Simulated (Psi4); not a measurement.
# AlCl3 (aluminium trichloride (monomer)) at CAM-B3LYP/6-311+G(d,p)

Aim: the energy change on altering one bond length of AlCl3 (aluminium trichloride (monomer)) at CAM-B3LYP/6-311+G**, from 2 runs. 

Program for the calculation: Psi4 1.11.

**Experimental background.**

The AlCl₃ monomer is a planar molecule of D₃h symmetry, in which three equivalent polar Al–Cl bonds surround an aluminium atom that is short of an electron pair and therefore readily forms the chlorine-bridged dimer Al₂Cl₆.

For the length of these bonds, one reference work gives 2.063 Å from gas electron diffraction [5] and another gives 206.8 pm (2.068 Å) [4], a difference of 0.005 Å. The electron-diffraction distance is averaged over thermal vibration and so exceeds the equilibrium distance of a static calculation, by roughly 0.01 Å.

The valence orbitals appear in the gas-phase photoelectron spectrum, for which a reference work lists six bands. The first four, at 12.01, 12.47, 12.73 and 13.33 eV, are assigned to chlorine π orbitals, and the last two, at 14.04 and 15.97 eV, to σ-bonding orbitals [3]. This count matches the symmetry: in D₃h the six chlorine π orbitals form four levels, two of them doubly degenerate, and the three σ-bonding orbitals form two levels, one of them doubly degenerate. The π bands span 1.32 eV, and the two σ bands lie 1.93 eV apart.

The enthalpy of formation of the gaseous monomer from the elements is given in compilations as −584.50 kJ/mol [1] and −583.2 kJ/mol [2], which differ by 1.3 kJ/mol. Both refer to one mole of AlCl₃ units as separate molecules, so the energy released on dimerisation is not included.

Sources

[1] a printed reference work, on thermochemical data of aluminium and boron compounds
[2] a printed reference work, on standard thermodynamic data of inorganic compounds
[3] a printed reference work, on photoelectron spectra of gaseous metal halides and oxides
[4] a printed reference work, on bond lengths and angles of period 3 molecules
[5] a printed reference work, on gas-phase structures of small inorganic molecules

The runs below aren't set against these values.

### 1 Starting point

AlCl3 has 4 atoms, charge 0, and is taken as a singlet. SMILES: `Cl[Al](Cl)Cl`. The shape is that of a PBE0-D4/def2-TZVP optimisation.

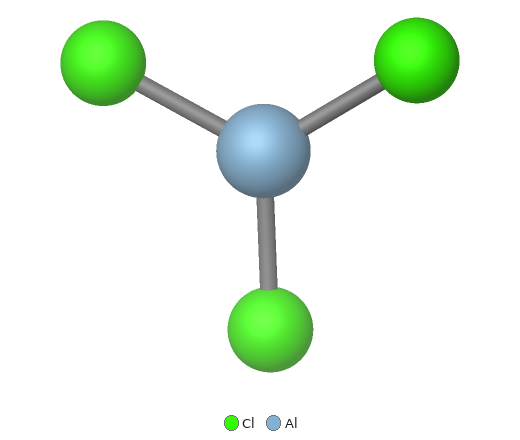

Viewed from a chosen angle; chlorine green, aluminium light blue.

### 2 Energy and gradient at CAM-B3LYP/6-311+G(d,p)

alcl3.json

```json
{
  "schema_name": "qcschema_input",
  "schema_version": 1,
  "molecule": {
    "schema_name": "qcschema_molecule",
    "schema_version": 2,
    "symbols": ["Cl", "Al", "Cl", "Cl"],
    "geometry": [-2.14493364, -0.2049219, 3.26206413, 1.89e-05, 0.0, -3.779e-05, 3.29182732, -2.08631433, -0.30921589, -1.14691258, 2.29125513, -2.95282935],
    "molecular_charge": 0,
    "molecular_multiplicity": 1,
    "fix_symmetry": "c1"
  },
  "driver": "gradient",
  "model": {
    "method": "cam-b3lyp",
    "basis": "6-311+G**"
  },
  "keywords": {
    "puream": true,
    "e_convergence": 1e-09,
    "d_convergence": 1e-08,
    "scf_type": "pk",
    "dft_radial_points": 99,
    "dft_spherical_points": 590,
    "scf_properties": ["MAYER_INDICES", "WIBERG_LOWDIN_INDICES", "MULLIKEN_CHARGES"]
  }
}
```

On the command line:

```
$ psi4 --qcschema alcl3.json -n 1 --memory 2200MB
```

stdout:

```text
[...]
  Running in c1 symmetry.
[...]
  Nuclear repulsion =  297.623989508481714
[...]
  Multiplicity = 1
[...]
  Nalpha       = 32
  Nbeta        = 32
[...]
    Number of basis functions: 120
[...]
   @RKS iter   1: -1623.25369252196242   -2.90128e-01   3.76483e-03 DIIS/ADIIS
[...]
   @RKS iter   9: -1623.32627502013520   -5.91172e-12   3.18055e-09 DIIS
[...]
  @RKS Final Energy: -1623.32627502013520
   => Energetics <=
    Nuclear Repulsion Energy =            297.6239895084817135
    One-Electron Energy =               -2836.6594555661249615
    Two-Electron Energy =                 994.9363900704926209
    DFT Exchange-Correlation Energy =     -79.2271990329847142
    Empirical Dispersion Energy =           0.0000000000000000
    VV10 Nonlocal Energy =                  0.0000000000000000
    Total Energy =                      -1623.3262750201354265
[...]
 Multipole Moments:
 ------------------------------------------------------------------------------------
     Multipole            Electronic (a.u.)      Nuclear  (a.u.)        Total (a.u.)
 ------------------------------------------------------------------------------------
 L = 1.  Multiply by 2.5417464519 to convert [e a0] to [Debye]
 Dipole X            :          0.0000266           -0.0000023            0.0000242
 Dipole Y            :         -0.0000071            0.0000006           -0.0000065
 Dipole Z            :         -0.0000462            0.0000041           -0.0000421
 Magnitude           :                                                    0.0000490
[...]
  Mulliken Charges: (a.u.)
   Center  Symbol    Alpha    Beta     Spin     Total
       1    CL     8.55811  8.55811  0.00000 -0.11622
       2    AL     6.32568  6.32568  0.00000  0.34865
       3    CL     8.55811  8.55811  0.00000 -0.11621
       4    CL     8.55811  8.55811  0.00000 -0.11621
   Total alpha = 32.00000, Total beta = 32.00000, Total charge =  0.00000
  Mayer Bond Indices:
[...]
  -Total Gradient:
     Atom            X                  Y                   Z
    ------   -----------------  -----------------  -----------------
       1        0.000440691167     0.000042559500    -0.000670856976
       2       -0.000001921681     0.000000045049     0.000001732321
       3       -0.000668491465     0.000423044509     0.000064288633
       4        0.000229390551    -0.000464295693     0.000602631397
[...]
```

The result, in JSON:

```text
{
 "driver": "gradient",
 "model": {
  "method": "cam-b3lyp",
  "basis": "6-311+G**"
 },
 "success": true,
 "return_result": [0.0004406911666458707, 4.255950012567282e-05, -0.0006708569761574856, -1.9216810320288825e-06, 4.5049178588827e-08, 1.7323209464008506e-06, -0.0006684914645745665, 0.0004230445090203372, 6.428863271726488e-05, 0.0002293905512354491, -0.00046429569272792015, 0.0006026313965195318],
 "properties": {
  "calcinfo_nbasis": 120,
  "calcinfo_nmo": 120,
  "calcinfo_nalpha": 32,
  "calcinfo_nbeta": 32,
  "calcinfo_natom": 4,
  "nuclear_repulsion_energy": 297.6239895084817,
  "return_energy": -1623.3262750201352,
  "return_gradient": [0.0004406911666458707, 4.255950012567282e-05, -0.0006708569761574856, -1.9216810320288825e-06, 4.5049178588827e-08, 1.7323209464008506e-06, -0.0006684914645745665, 0.0004230445090203372, 6.428863271726488e-05, 0.0002293905512354491, -0.00046429569272792015, 0.0006026313965195318],
  "scf_one_electron_energy": -2836.659455566125,
  "scf_two_electron_energy": 994.9363900704926,
  "scf_xc_energy": -79.22719903298471,
  "scf_dipole_moment": [2.4233885651980813e-05, -6.509836796952939e-06, -4.2122070260663946e-05],
  "scf_total_energy": -1623.3262750201352,
  "scf_total_gradient": [0.0004406911666458707, 4.255950012567282e-05, -0.0006708569761574856, -1.9216810320288825e-06, 4.5049178588827e-08, 1.7323209464008506e-06, -0.0006684914645745665, 0.0004230445090203372, 6.428863271726488e-05, 0.0002293905512354491, -0.00046429569272792015, 0.0006026313965195318],
  "scf_iterations": 9
 }
}
```

It took 47 s on 1 thread of AMD EPYC 7R43 (Zen 3), shared host; peak memory 0.91 GiB.

### 3 The distorted shape: a single-point energy at CAM-B3LYP/6-311+G(d,p)

alcl3.py

```python
import psi4

psi4.set_memory(2200000000)
psi4.set_num_threads(1)
psi4.core.set_output_file('run.log', False)

m = psi4.geometry("""
Cl    -1.305289    -0.124704     1.985115
Al     0.000010     0.000000    -0.000020
Cl     1.741960    -1.104030    -0.163630
Cl    -0.606920     1.212480    -1.562570
symmetry c1
""")

options = {'basis': '6-311+G**', 'reference': 'rks', 'puream': True, 'e_convergence': 1e-09, 'd_convergence': 1e-08, 'scf_type': 'pk', 'dft_radial_points': 99, 'dft_spherical_points': 590}
psi4.set_options(options)

result, w = psi4.energy("cam-b3lyp", return_wfn=True)
psi4.oeprop(w, "MULLIKEN_CHARGES", "QUADRUPOLE", "DIPOLE", title="CAM-B3LYP")
print('E =', round(result, 9))
```

On the command line:

```
$ python alcl3.py
```

run.log, cut to the lines that bear on the results:

```text
[...]
  Running in c1 symmetry.
[...]
  Nuclear repulsion =  284.232421928588565
[...]
  Multiplicity = 1
[...]
  Nalpha       = 32
  Nbeta        = 32
[...]
    Number of basis functions: 120
[...]
   @RKS iter   1: -1623.22284352559132   -4.16493e-01   3.83738e-03 DIIS/ADIIS
[...]
   @RKS iter  10: -1623.30553521010916   -2.34195e-11   7.18401e-09 DIIS
[...]
  @RKS Final Energy: -1623.30553521010916
   => Energetics <=
    Nuclear Repulsion Energy =            284.2324219285885647
    One-Electron Energy =               -2809.6461569317339126
    Two-Electron Energy =                 981.2802912426469675
    DFT Exchange-Correlation Energy =     -79.1720914496108321
    Empirical Dispersion Energy =           0.0000000000000000
    VV10 Nonlocal Energy =                  0.0000000000000000
    Total Energy =                      -1623.3055352101091557
[...]
 Multipole Moments:
 ------------------------------------------------------------------------------------
     Multipole            Electronic (a.u.)      Nuclear  (a.u.)        Total (a.u.)
 ------------------------------------------------------------------------------------
 L = 1.  Multiply by 2.5417464519 to convert [e a0] to [Debye]
 Dipole X            :          0.3340089           -0.0099814            0.3240275
 Dipole Y            :          0.0319020           -0.0009528            0.0309492
 Dipole Z            :         -0.5079778            0.0151806           -0.4927972
 Magnitude           :                                                    0.5905935
 L = 2.  Multiply by 1.3450342976 to convert [e a0^2] to [Debye ang]
 Quadrupole XX       :       -349.4644387          309.5419648          -39.9224739
 Quadrupole XY       :        153.5038746         -151.5890240            1.9148507
[...]
  Mulliken Charges: (a.u.)
   Center  Symbol    Alpha    Beta     Spin     Total
       1    CL     8.62611  8.62611  0.00000 -0.25223
       2    AL     6.27844  6.27844  0.00000  0.44312
       3    CL     8.54772  8.54772  0.00000 -0.09545
       4    CL     8.54772  8.54772  0.00000 -0.09545
   Total alpha = 32.00000, Total beta = 32.00000, Total charge = -0.00000
```

On the terminal:

```text
E = -1623.30553521
```

Wall time 28 s (1 thread of AMD EPYC 7R43 (Zen 3), shared host); peak memory 0.91 GiB.

### 4 What came out

At CAM-B3LYP/6-311+G**:

| quantity | value |
| --- | --- |
| first shape: total energy | -1623.32628 Eh |
| first shape: dipole moment | 0.00 D |
| first shape: HOMO energy | -10.83 eV |
| first shape: LUMO energy | -0.82 eV |
| first shape: HOMO–LUMO gap | 10.01 eV |
| first shape: largest force on an atom | 0.041 eV/Å |
| distorted shape: total energy | -1623.30554 Eh |
| distorted shape: dipole moment | 1.50 D |
| distorted shape: HOMO energy | -10.53 eV |
| distorted shape: LUMO energy | -1.56 eV |
| distorted shape: HOMO–LUMO gap | 8.97 eV |
| energy change with the Cl1–Al2 bond stretched from 2.069 to 2.379 Å | 0.564 eV |

In words: With the Cl1–Al2 bond stretched from 2.069 to 2.379 Å the energy rises by 0.56 eV (54.5 kJ/mol). The first shape isn't relaxed at this level, so the change isn't measured from a minimum. Mulliken charges (distorted shape) run from -0.25 on Cl1 to +0.44 on Al2; in a basis this large or diffuse they mean little.
